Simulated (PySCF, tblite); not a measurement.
# CH₃I: changes of charge, part 2 of 4

tblite 0.8.0 and PySCF 2.14.0. Atoms count from 0. The steps go on from the part before.

## Step 12: Single point (CH₃I− (doublet)): B3LYP-D3(BJ)/ma-def2-TZVP

Geometry: PBE0-D3(BJ)/def2-SVP, that of another charge or spin state.

The job: settings as JSON, then the geometry in Å.

```
{"job": {"kind": "sp", "xc": "B3LYP", "basis": "ma-def2-TZVP", "d3": "d3bj", "grid": 2}, "charge": -1, "multiplicity": 2}
C     -0.222269    -0.004106    -0.010908
I      1.917780     0.046783     0.027000
H     -0.528381    -0.809265    -0.687366
H     -0.573569    -0.194530     1.008865
H     -0.576659     0.967161    -0.372369
```

Standard output:

```text
final grid: 41368 points
cycle   1  E = -337.6562187308  dE =  3.961e-02  |g| = 3.438e-01  |ddm| = 4.165e+00
cycle   2  E = -337.5064977364  dE =  1.497e-01  |g| = 6.540e-01  |ddm| = 3.994e+00
cycle   3  E = -337.7257437044  dE = -2.192e-01  |g| = 4.990e-02  |ddm| = 2.791e+00
cycle   4  E = -337.7270845360  dE = -1.341e-03  |g| = 3.017e-02  |ddm| = 4.479e-01
cycle   5  E = -337.7275474286  dE = -4.629e-04  |g| = 7.079e-03  |ddm| = 3.763e-01
cycle   6  E = -337.7275846992  dE = -3.727e-05  |g| = 1.664e-03  |ddm| = 1.169e-01
cycle   7  E = -337.7275888592  dE = -4.160e-06  |g| = 5.364e-04  |ddm| = 1.400e-01
cycle   8  E = -337.7275893569  dE = -4.977e-07  |g| = 1.515e-04  |ddm| = 3.799e-02
cycle   9  E = -337.7275894733  dE = -1.163e-07  |g| = 5.574e-05  |ddm| = 3.390e-02
cycle  10  E = -337.7275894901  dE = -1.687e-08  |g| = 2.629e-05  |ddm| = 1.320e-02
cycle  11  E = -337.7275894921  dE = -2.010e-09  |g| = 1.006e-05  |ddm| = 4.328e-03
converged SCF energy = -337.7275894921
```

Wall time 5 s (1 thread of Arm Neoverse N1, shared host).

## Step 13: Relaxing the molecule with GFN2-xTB

This step treats CH3I− (doublet), labelled `[CH3].[I-]` (the label fixes atoms and charge, not where charge and spin sit).

The job: settings as JSON, then the geometry in Å.

```
{"job": {"kind": "relax", "xc": "GFN2-xTB", "basis": "xTB"}, "charge": -1, "multiplicity": 2}
C     -0.206000    -0.010200    -0.016200
I      1.907100     0.055400     0.004000
H     -0.510900    -0.816900    -0.684200
H     -0.576100    -0.179900     0.988300
H     -0.579900     0.963300    -0.361000
```

Standard output:

```text
step      E/eV     max force
  0    -205.74300    7.152
  1    -206.69051    4.772
  2    -207.56441    1.699
  3    -207.73116    0.788
  4    -207.78237    0.352
  5    -207.79565    0.165
  6    -207.79968    0.144
  7    -207.80114    0.168
  8    -207.80274    0.191
  9    -207.80685    0.231
 10    -207.81437    0.202
 11    -207.81774    0.151
 12    -207.81994    0.104
 13    -207.82089    0.043
 14    -207.82103    0.037
 15    -207.82109    0.027
 16    -207.82116    0.018
 17    -207.82118    0.009
```

Relaxation path:

```
step  energy from step 0 (eV)  largest force (eV/Å)
   0                   0.0000                7.1519
   1                  -0.9475                4.7716
   2                  -1.8214                1.6990
   3                  -1.9882                0.7875
   4                  -2.0394                0.3523
   5                  -2.0526                0.1652
   6                  -2.0567                0.1441
   7                  -2.0581                0.1682
   8                  -2.0597                0.1911
   9                  -2.0639                0.2310
  10                  -2.0714                0.2016
  11                  -2.0747                0.1508
  12                  -2.0769                0.1042
  13                  -2.0779                0.0426
  14                  -2.0780                0.0371
  15                  -2.0781                0.0273
  16                  -2.0782                0.0180
  17                  -2.0782                0.0095
```

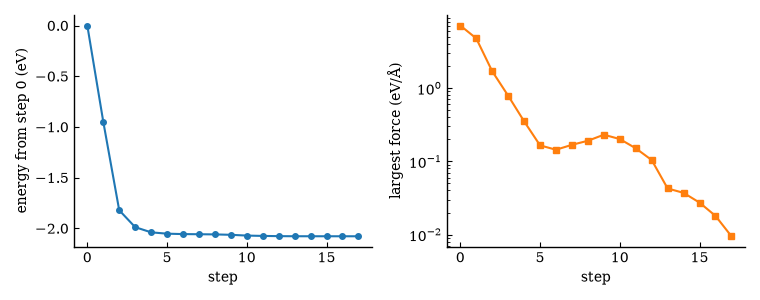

Energy and largest force along the relaxation.

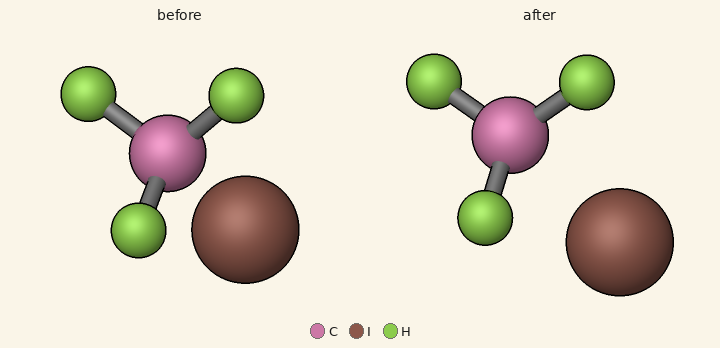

Before and after, at one scale.

Close pairs (by a distance rule), those that changed most:

```
 bond  before (Å)  after (Å)  change (Å)
C0–I1       2.114      2.960      +0.846
C0–H4       1.098      1.075      -0.023
C0–H2       1.091      1.075      -0.016
C0–H3       1.084      1.075      -0.009
```

The end geometry stands in the next job.

## Step 14: Vibrational analysis with GFN2-xTB

The job: settings as JSON, then the geometry in Å.

```
{"job": {"kind": "ir", "xc": "GFN2-xTB", "basis": "xTB"}, "charge": -1, "multiplicity": 2}
C     -0.452316    -0.010647    -0.018199
I      2.506313     0.074116     0.014875
H     -0.637144    -0.823858    -0.696385
H     -0.686058    -0.198164     1.014178
H     -0.696649     0.970301    -0.383617
```

Standard output:

```text
mode    cm-1     km/mol
  1     198.6      1.30
  2     348.9      8.34
  3     352.5      8.30
  4     666.4     39.58
  5    1434.5      2.28
  6    1434.8      2.25
  7    3076.7     12.70
  8    3131.1    108.56
  9    3131.8    107.98
ZPE 82.394  H(298)-E 96.048  G(298)-E 12.216 kJ/mol  S 281.18 J/(mol K)
```

The strongest bands and the atoms that carry them (share of the mass-weighted mode):

```
cm⁻¹  km/mol                               atoms
 349     8.3                    H3 59 %, H4 30 %
 352     8.3                    H2 57 %, H4 34 %
 666    39.6  H2 29 %, H4 29 %, H3 29 %, C0 13 %
1434     2.3                    H2 56 %, H4 25 %
1435     2.2                    H3 51 %, H4 35 %
3077    12.7           H3 34 %, H4 33 %, H2 33 %
3131   108.6                    H3 57 %, H4 27 %
3132   108.0                    H2 54 %, H4 33 %
```

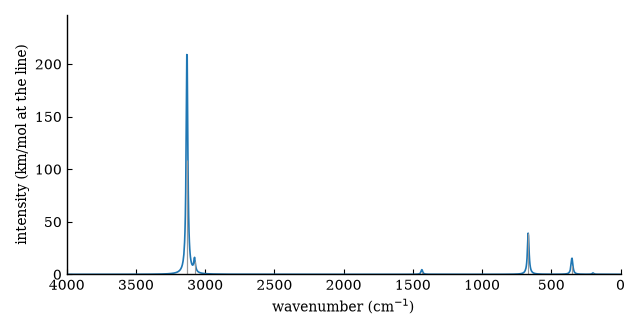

The infrared spectrum from these modes, unscaled. Lines are broadened to a width of 14 cm⁻¹ (Lorentzian).

## Step 15: Relaxing the molecule at PBE0-D3(BJ)/def2-SVP

This step treats CH₃I− (doublet), labelled `[CH3].[I-]` (the label fixes atoms and charge, not where charge and spin sit).

The job: settings as JSON, then the geometry in Å.

```
{"job": {"xc": "PBE0", "basis": "def2-SVP", "d3": "d3bj", "grid": 1, "kind": "geom"}, "charge": -1, "multiplicity": 2}
C     -0.222269    -0.004106    -0.010908
I      1.917780     0.046783     0.027000
H     -0.528381    -0.809265    -0.687366
H     -0.573569    -0.194530     1.008865
H     -0.576659     0.967161    -0.372369
```

Standard output:

```text
step   0  E = -337.48722682  max force = 0.098280
step   1  E = -337.51930229  max force = 0.048879
step   2  E = -337.53558997  max force = 0.023148
step   3  E = -337.54365463  max force = 0.013687
step   4  E = -337.54641328  max force = 0.009062
step   5  E = -337.53938304  max force = 0.053553
step   6  E = -337.54949650  max force = 0.005898
step   7  E = -337.54999960  max force = 0.001515
step   8  E = -337.55003502  max force = 0.000596
step   9  E = -337.55004037  max force = 0.000299
optimisation converged
```

Wall time 25 s (1 thread of Arm Neoverse N1, shared host).

Along the way: (the energy doesn't fall at every step)

```
step  energy from step 0 (eV)  largest force component (eV/Å)
   0                   0.0000                          5.0538
   1                  -0.8728                          2.5135
   2                  -1.3160                          1.1903
   3                  -1.5355                          0.7038
   4                  -1.6105                          0.4660
   5                  -1.4192                          2.7538
   6                  -1.6944                          0.3033
   7                  -1.7081                          0.0779
   8                  -1.7091                          0.0306
   9                  -1.7092                          0.0154
```

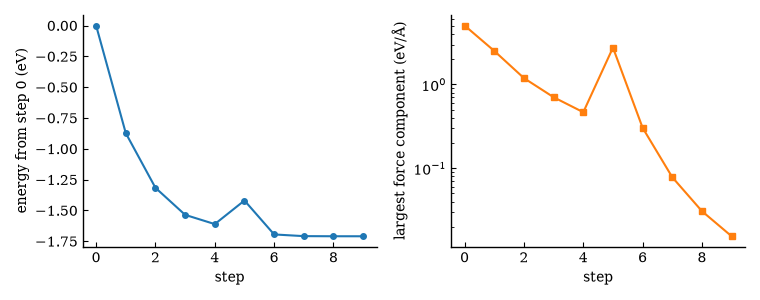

Energy and largest force along the relaxation.

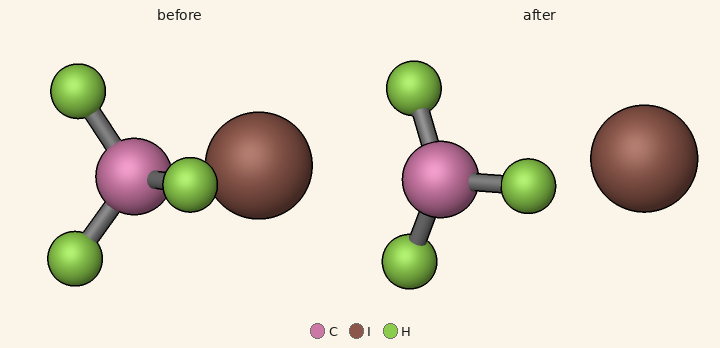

The geometry before (left) and after (right).

Distances of close pairs at the start and the end, largest changes first:

```
 bond  before (Å)  after (Å)  change (Å)
C0–I1       2.141      3.511      +1.370
C0–H4       1.095      1.091      -0.004
C0–H3       1.095      1.092      -0.004
C0–H2       1.095      1.092      -0.004
```

The end geometry stands in the next job.

```
                         at the end point                value
  point group (found at 0.08 Å tolerance)                  C3v
rotational constants (GHz, main isotopes)  143.8, 3.078, 3.078
                                     ⟨S²⟩                0.754
```

## Step 16: Single point (CH3I): B3LYP-D3(BJ)/ma-def2-TZVP

Geometry: PBE0-D3(BJ)/def2-SVP, that of another charge or spin state.

The job: settings as JSON, then the geometry in Å.

```
{"job": {"kind": "sp", "xc": "B3LYP", "basis": "ma-def2-TZVP", "d3": "d3bj", "grid": 2}, "charge": 0, "multiplicity": 1}
C     -0.807936    -0.023278    -0.019971
I      2.700230     0.092394     0.037058
H     -0.603937    -0.840869    -0.713903
H     -0.663511    -0.216071     1.044729
H     -0.648312     0.995709    -0.376409
```

Standard output:

```text
coarse grid: 20624 points
cycle   1  E = -335.6235599779  dE = -4.038e+01  |g| = 3.419e+00  |ddm| = 1.897e+01
cycle   2  E = -329.8331069985  dE =  5.790e+00  |g| = 4.511e+00  |ddm| = 1.138e+01
cycle   3  E = -336.9618635392  dE = -7.129e+00  |g| = 1.229e+00  |ddm| = 8.798e+00
cycle   4  E = -336.8422938583  dE =  1.196e-01  |g| = 1.433e+00  |ddm| = 2.403e+00
cycle   5  E = -337.6073329323  dE = -7.650e-01  |g| = 2.689e-01  |ddm| = 1.120e+00
cycle   6  E = -337.5777009004  dE =  2.963e-02  |g| = 3.391e-01  |ddm| = 8.408e-01
cycle   7  E = -337.6415146760  dE = -6.381e-02  |g| = 3.757e-02  |ddm| = 5.249e-01
cycle   8  E = -337.6419399083  dE = -4.252e-04  |g| = 1.511e-02  |ddm| = 3.854e-02
cycle   9  E = -337.6419513123  dE = -1.140e-05  |g| = 7.188e-03  |ddm| = 1.367e-02
cycle  10  E = -337.6419734234  dE = -2.211e-05  |g| = 1.661e-03  |ddm| = 7.345e-03
cycle  11  E = -337.6419740002  dE = -5.767e-07  |g| = 1.220e-03  |ddm| = 1.828e-03
final grid: 41368 points
cycle  12  E = -337.6419473950  dE =  1.929e-05  |g| = 6.731e-03  |ddm| = 9.113e-03
cycle  13  E = -337.6413144622  dE =  6.329e-04  |g| = 3.878e-02  |ddm| = 5.085e-02
cycle  14  E = -337.6419673633  dE = -6.529e-04  |g| = 3.297e-04  |ddm| = 4.293e-02
cycle  15  E = -337.6419673890  dE = -2.565e-08  |g| = 9.687e-05  |ddm| = 2.358e-04
cycle  16  E = -337.6419673939  dE = -4.885e-09  |g| = 2.085e-05  |ddm| = 1.989e-04
converged SCF energy = -337.6419673939
```

Run time: 3.2 s. Hardware: 1 thread of Arm Neoverse N1, shared host.

## Step 17: Single point (CH3I− (doublet), [CH3].[I-]): B3LYP-D3(BJ)/ma-def2-TZVP

Geometry: PBE0-D3(BJ)/def2-SVP.

The job: settings as JSON, then the geometry in Å.

```
{"job": {"kind": "sp", "xc": "B3LYP", "basis": "ma-def2-TZVP", "d3": "d3bj", "grid": 2}, "charge": -1, "multiplicity": 2}
C     -0.807936    -0.023278    -0.019971
I      2.700230     0.092394     0.037058
H     -0.603937    -0.840869    -0.713903
H     -0.663511    -0.216071     1.044729
H     -0.648312     0.995709    -0.376409
```

Standard output:

```text
final grid: 41368 points
cycle   1  E = -337.6791730409  dE =  3.413e-02  |g| = 3.611e-01  |ddm| = 7.433e-01
cycle   2  E = -337.3426908327  dE =  3.365e-01  |g| = 8.076e-01  |ddm| = 9.619e-01
cycle   3  E = -337.7538668041  dE = -4.112e-01  |g| = 1.202e-01  |ddm| = 7.899e-01
cycle   4  E = -337.7633671451  dE = -9.500e-03  |g| = 2.496e-02  |ddm| = 2.190e-01
cycle   5  E = -337.7637928588  dE = -4.257e-04  |g| = 6.544e-03  |ddm| = 4.918e-02
cycle   6  E = -337.7638612083  dE = -6.835e-05  |g| = 3.413e-03  |ddm| = 1.955e-02
cycle   7  E = -337.7638729557  dE = -1.175e-05  |g| = 1.734e-03  |ddm| = 6.900e-03
cycle   8  E = -337.7638745576  dE = -1.602e-06  |g| = 3.293e-04  |ddm| = 2.090e-03
cycle   9  E = -337.7638746865  dE = -1.289e-07  |g| = 7.349e-05  |ddm| = 8.058e-04
cycle  10  E = -337.7638746914  dE = -4.851e-09  |g| = 2.547e-05  |ddm| = 1.476e-04
converged SCF energy = -337.7638746914
```

It took 4.2 s on 1 thread of Arm Neoverse N1, shared host.

## Step 18: Single point (CH₃I): OPBE/ma-def2-TZVP

Geometry: PBE0-D3(BJ)/def2-SVP.

The job: settings as JSON, then the geometry in Å.

```
{"job": {"kind": "sp", "xc": "OPBE", "basis": "ma-def2-TZVP", "grid": 2}, "charge": 0, "multiplicity": 1}
C     -0.222269    -0.004106    -0.010908
I      1.917780     0.046783     0.027000
H     -0.528381    -0.809265    -0.687366
H     -0.573569    -0.194530     1.008865
H     -0.576659     0.967161    -0.372369
```

Standard output:

```text
coarse grid: 20624 points
cycle   1  E = -335.7130201978  dE = -3.988e+01  |g| = 3.785e+00  |ddm| = 1.936e+01
cycle   2  E = -331.2730855657  dE =  4.440e+00  |g| = 5.025e+00  |ddm| = 1.276e+01
cycle   3  E = -337.6427548084  dE = -6.370e+00  |g| = 1.012e+00  |ddm| = 1.002e+01
cycle   4  E = -337.6334439836  dE =  9.311e-03  |g| = 1.261e+00  |ddm| = 2.115e+00
cycle   5  E = -338.0146634139  dE = -3.812e-01  |g| = 2.624e-01  |ddm| = 9.831e-01
cycle   6  E = -338.0371512505  dE = -2.249e-02  |g| = 4.784e-02  |ddm| = 3.898e-01
cycle   7  E = -338.0373955355  dE = -2.443e-04  |g| = 2.489e-02  |ddm| = 4.439e-02
cycle   8  E = -338.0375054749  dE = -1.099e-04  |g| = 2.268e-03  |ddm| = 1.718e-02
cycle   9  E = -338.0375064677  dE = -9.928e-07  |g| = 1.096e-03  |ddm| = 2.198e-03
final grid: 41368 points
cycle  10  E = -338.0375147994  dE =  4.923e-07  |g| = 1.907e-03  |ddm| = 3.101e-03
cycle  11  E = -338.0375125472  dE =  2.252e-06  |g| = 3.688e-03  |ddm| = 4.634e-03
cycle  12  E = -338.0375155340  dE = -2.987e-06  |g| = 4.145e-04  |ddm| = 3.045e-03
cycle  13  E = -338.0375155685  dE = -3.449e-08  |g| = 2.966e-05  |ddm| = 2.882e-04
cycle  14  E = -338.0375155687  dE = -2.553e-10  |g| = 6.560e-06  |ddm| = 4.016e-05
converged SCF energy = -338.0375155687
```

Run time: 6.2 s. Hardware: 1 thread of Arm Neoverse N1, shared host.

## Step 19: Single point (CH3I+ (doublet)): OPBE/ma-def2-TZVP

Geometry: PBE0-D3(BJ)/def2-SVP, that of another charge or spin state.

The job: settings as JSON, then the geometry in Å.

```
{"job": {"kind": "sp", "xc": "OPBE", "basis": "ma-def2-TZVP", "grid": 2}, "charge": 1, "multiplicity": 2}
C     -0.222269    -0.004106    -0.010908
I      1.917780     0.046783     0.027000
H     -0.528381    -0.809265    -0.687366
H     -0.573569    -0.194530     1.008865
H     -0.576659     0.967161    -0.372369
```

Standard output:

```text
final grid: 41368 points
cycle   1  E = -337.6360030428  dE =  1.540e-02  |g| = 2.855e-01  |ddm| = 8.170e-01
cycle   2  E = -337.5600765695  dE =  7.593e-02  |g| = 4.687e-01  |ddm| = 9.243e-01
cycle   3  E = -337.6829938440  dE = -1.229e-01  |g| = 1.020e-01  |ddm| = 5.334e-01
cycle   4  E = -337.6872578891  dE = -4.264e-03  |g| = 2.348e-02  |ddm| = 8.830e-02
cycle   5  E = -337.6875337745  dE = -2.759e-04  |g| = 5.534e-03  |ddm| = 2.454e-02
cycle   6  E = -337.6875438817  dE = -1.011e-05  |g| = 1.579e-03  |ddm| = 4.813e-03
cycle   7  E = -337.6875448359  dE = -9.542e-07  |g| = 5.295e-04  |ddm| = 1.785e-03
cycle   8  E = -337.6875450628  dE = -2.269e-07  |g| = 1.369e-04  |ddm| = 8.120e-04
cycle   9  E = -337.6875450717  dE = -8.937e-09  |g| = 6.779e-05  |ddm| = 1.533e-04
converged SCF energy = -337.6875450717
```

Wall time 5.7 s (1 thread of Arm Neoverse N1, shared host).

## Step 20: Single point (CH3I): OPBE/ma-def2-TZVP

Geometry: PBE0-D3(BJ)/def2-SVP, that of another charge or spin state.

The job: settings as JSON, then the geometry in Å.

```
{"job": {"kind": "sp", "xc": "OPBE", "basis": "ma-def2-TZVP", "grid": 2}, "charge": 0, "multiplicity": 1}
C      0.246125     0.033790    -0.010508
I     -1.878608    -0.094524    -0.079267
H      0.506173     0.413733     0.987698
H      0.586435    -1.010554    -0.125173
H      0.571177     0.671284    -0.840874
```

Standard output:

```text
coarse grid: 20624 points
cycle   1  E = -335.7020165535  dE = -3.986e+01  |g| = 3.792e+00  |ddm| = 1.937e+01
cycle   2  E = -331.2369905601  dE =  4.465e+00  |g| = 5.051e+00  |ddm| = 1.295e+01
cycle   3  E = -337.6442600768  dE = -6.407e+00  |g| = 1.012e+00  |ddm| = 1.026e+01
cycle   4  E = -337.6273018433  dE =  1.696e-02  |g| = 1.273e+00  |ddm| = 2.119e+00
cycle   5  E = -338.0144100839  dE = -3.871e-01  |g| = 2.595e-01  |ddm| = 9.836e-01
cycle   6  E = -338.0366029561  dE = -2.219e-02  |g| = 4.864e-02  |ddm| = 3.920e-01
cycle   7  E = -338.0368606953  dE = -2.577e-04  |g| = 2.476e-02  |ddm| = 4.492e-02
cycle   8  E = -338.0369706791  dE = -1.100e-04  |g| = 2.280e-03  |ddm| = 1.717e-02
cycle   9  E = -338.0369717291  dE = -1.050e-06  |g| = 1.055e-03  |ddm| = 2.268e-03
final grid: 41368 points
cycle  10  E = -338.0369848827  dE =  5.735e-07  |g| = 1.960e-03  |ddm| = 3.100e-03
cycle  11  E = -338.0369822179  dE =  2.665e-06  |g| = 3.922e-03  |ddm| = 4.880e-03
cycle  12  E = -338.0369857122  dE = -3.494e-06  |g| = 3.728e-04  |ddm| = 3.200e-03
cycle  13  E = -338.0369857383  dE = -2.609e-08  |g| = 2.944e-05  |ddm| = 2.615e-04
cycle  14  E = -338.0369857386  dE = -2.547e-10  |g| = 6.577e-06  |ddm| = 4.073e-05
converged SCF energy = -338.0369857386
```

Run time: 6.2 s. Hardware: 1 thread of Arm Neoverse N1, shared host.

## Step 21: Single point (CH₃I+ (doublet), C[I+]): OPBE/ma-def2-TZVP

Geometry: PBE0-D3(BJ)/def2-SVP.

The job: settings as JSON, then the geometry in Å.

```
{"job": {"kind": "sp", "xc": "OPBE", "basis": "ma-def2-TZVP", "grid": 2}, "charge": 1, "multiplicity": 2}
C      0.246125     0.033790    -0.010508
I     -1.878608    -0.094524    -0.079267
H      0.506173     0.413733     0.987698
H      0.586435    -1.010554    -0.125173
H      0.571177     0.671284    -0.840874
```

Standard output:

```text
final grid: 41368 points
cycle   1  E = -337.6388891399  dE =  1.380e-02  |g| = 2.820e-01  |ddm| = 8.131e-01
cycle   2  E = -337.5656159362  dE =  7.327e-02  |g| = 4.619e-01  |ddm| = 9.137e-01
cycle   3  E = -337.6841323162  dE = -1.185e-01  |g| = 1.004e-01  |ddm| = 5.261e-01
cycle   4  E = -337.6882761438  dE = -4.144e-03  |g| = 2.267e-02  |ddm| = 8.683e-02
cycle   5  E = -337.6885325988  dE = -2.565e-04  |g| = 5.478e-03  |ddm| = 2.385e-02
cycle   6  E = -337.6885424260  dE = -9.827e-06  |g| = 1.530e-03  |ddm| = 4.718e-03
cycle   7  E = -337.6885433379  dE = -9.119e-07  |g| = 5.164e-04  |ddm| = 1.791e-03
cycle   8  E = -337.6885435553  dE = -2.175e-07  |g| = 1.420e-04  |ddm| = 8.590e-04
cycle   9  E = -337.6885435668  dE = -1.145e-08  |g| = 7.454e-05  |ddm| = 2.821e-04
cycle  10  E = -337.6885435721  dE = -5.277e-09  |g| = 3.584e-05  |ddm| = 2.460e-04
converged SCF energy = -337.6885435721
```

It took 6.1 s on 1 thread of Arm Neoverse N1, shared host.

## Step 22: Single point (CH3I− (doublet)): OPBE/ma-def2-TZVP

Geometry: PBE0-D3(BJ)/def2-SVP, that of another charge or spin state.

The job: settings as JSON, then the geometry in Å.

```
{"job": {"kind": "sp", "xc": "OPBE", "basis": "ma-def2-TZVP", "grid": 2}, "charge": -1, "multiplicity": 2}
C     -0.222269    -0.004106    -0.010908
I      1.917780     0.046783     0.027000
H     -0.528381    -0.809265    -0.687366
H     -0.573569    -0.194530     1.008865
H     -0.576659     0.967161    -0.372369
```

Standard output:

```text
final grid: 41368 points
cycle   1  E = -337.8717012455  dE =  1.098e-01  |g| = 4.757e-01  |ddm| = 2.094e+01
cycle   2  E = -337.4414847853  dE =  4.302e-01  |g| = 1.061e+00  |ddm| = 2.105e+01
cycle   3  E = -338.0086840152  dE = -5.672e-01  |g| = 1.322e-01  |ddm| = 2.877e+00
cycle   4  E = -338.0218485097  dE = -1.316e-02  |g| = 6.182e-02  |ddm| = 3.826e+00
cycle   5  E = -338.0231234427  dE = -1.275e-03  |g| = 4.049e-02  |ddm| = 3.865e+00
cycle   6  E = -338.0245957195  dE = -1.472e-03  |g| = 1.078e-02  |ddm| = 1.076e+00
cycle   7  E = -338.0246758588  dE = -8.014e-05  |g| = 6.825e-03  |ddm| = 6.418e-01
cycle   8  E = -338.0247142631  dE = -3.840e-05  |g| = 3.765e-03  |ddm| = 2.814e-01
cycle   9  E = -338.0247293632  dE = -1.510e-05  |g| = 6.074e-04  |ddm| = 1.790e-01
cycle  10  E = -338.0247296884  dE = -3.252e-07  |g| = 1.417e-04  |ddm| = 4.410e-02
cycle  11  E = -338.0247297183  dE = -2.994e-08  |g| = 4.706e-05  |ddm| = 5.759e-03
cycle  12  E = -338.0247297207  dE = -2.359e-09  |g| = 8.005e-06  |ddm| = 4.172e-03
converged SCF energy = -338.0247297207
```

Wall time 7.3 s (1 thread of Arm Neoverse N1, shared host).

(Part 2 of 4 ends here.)
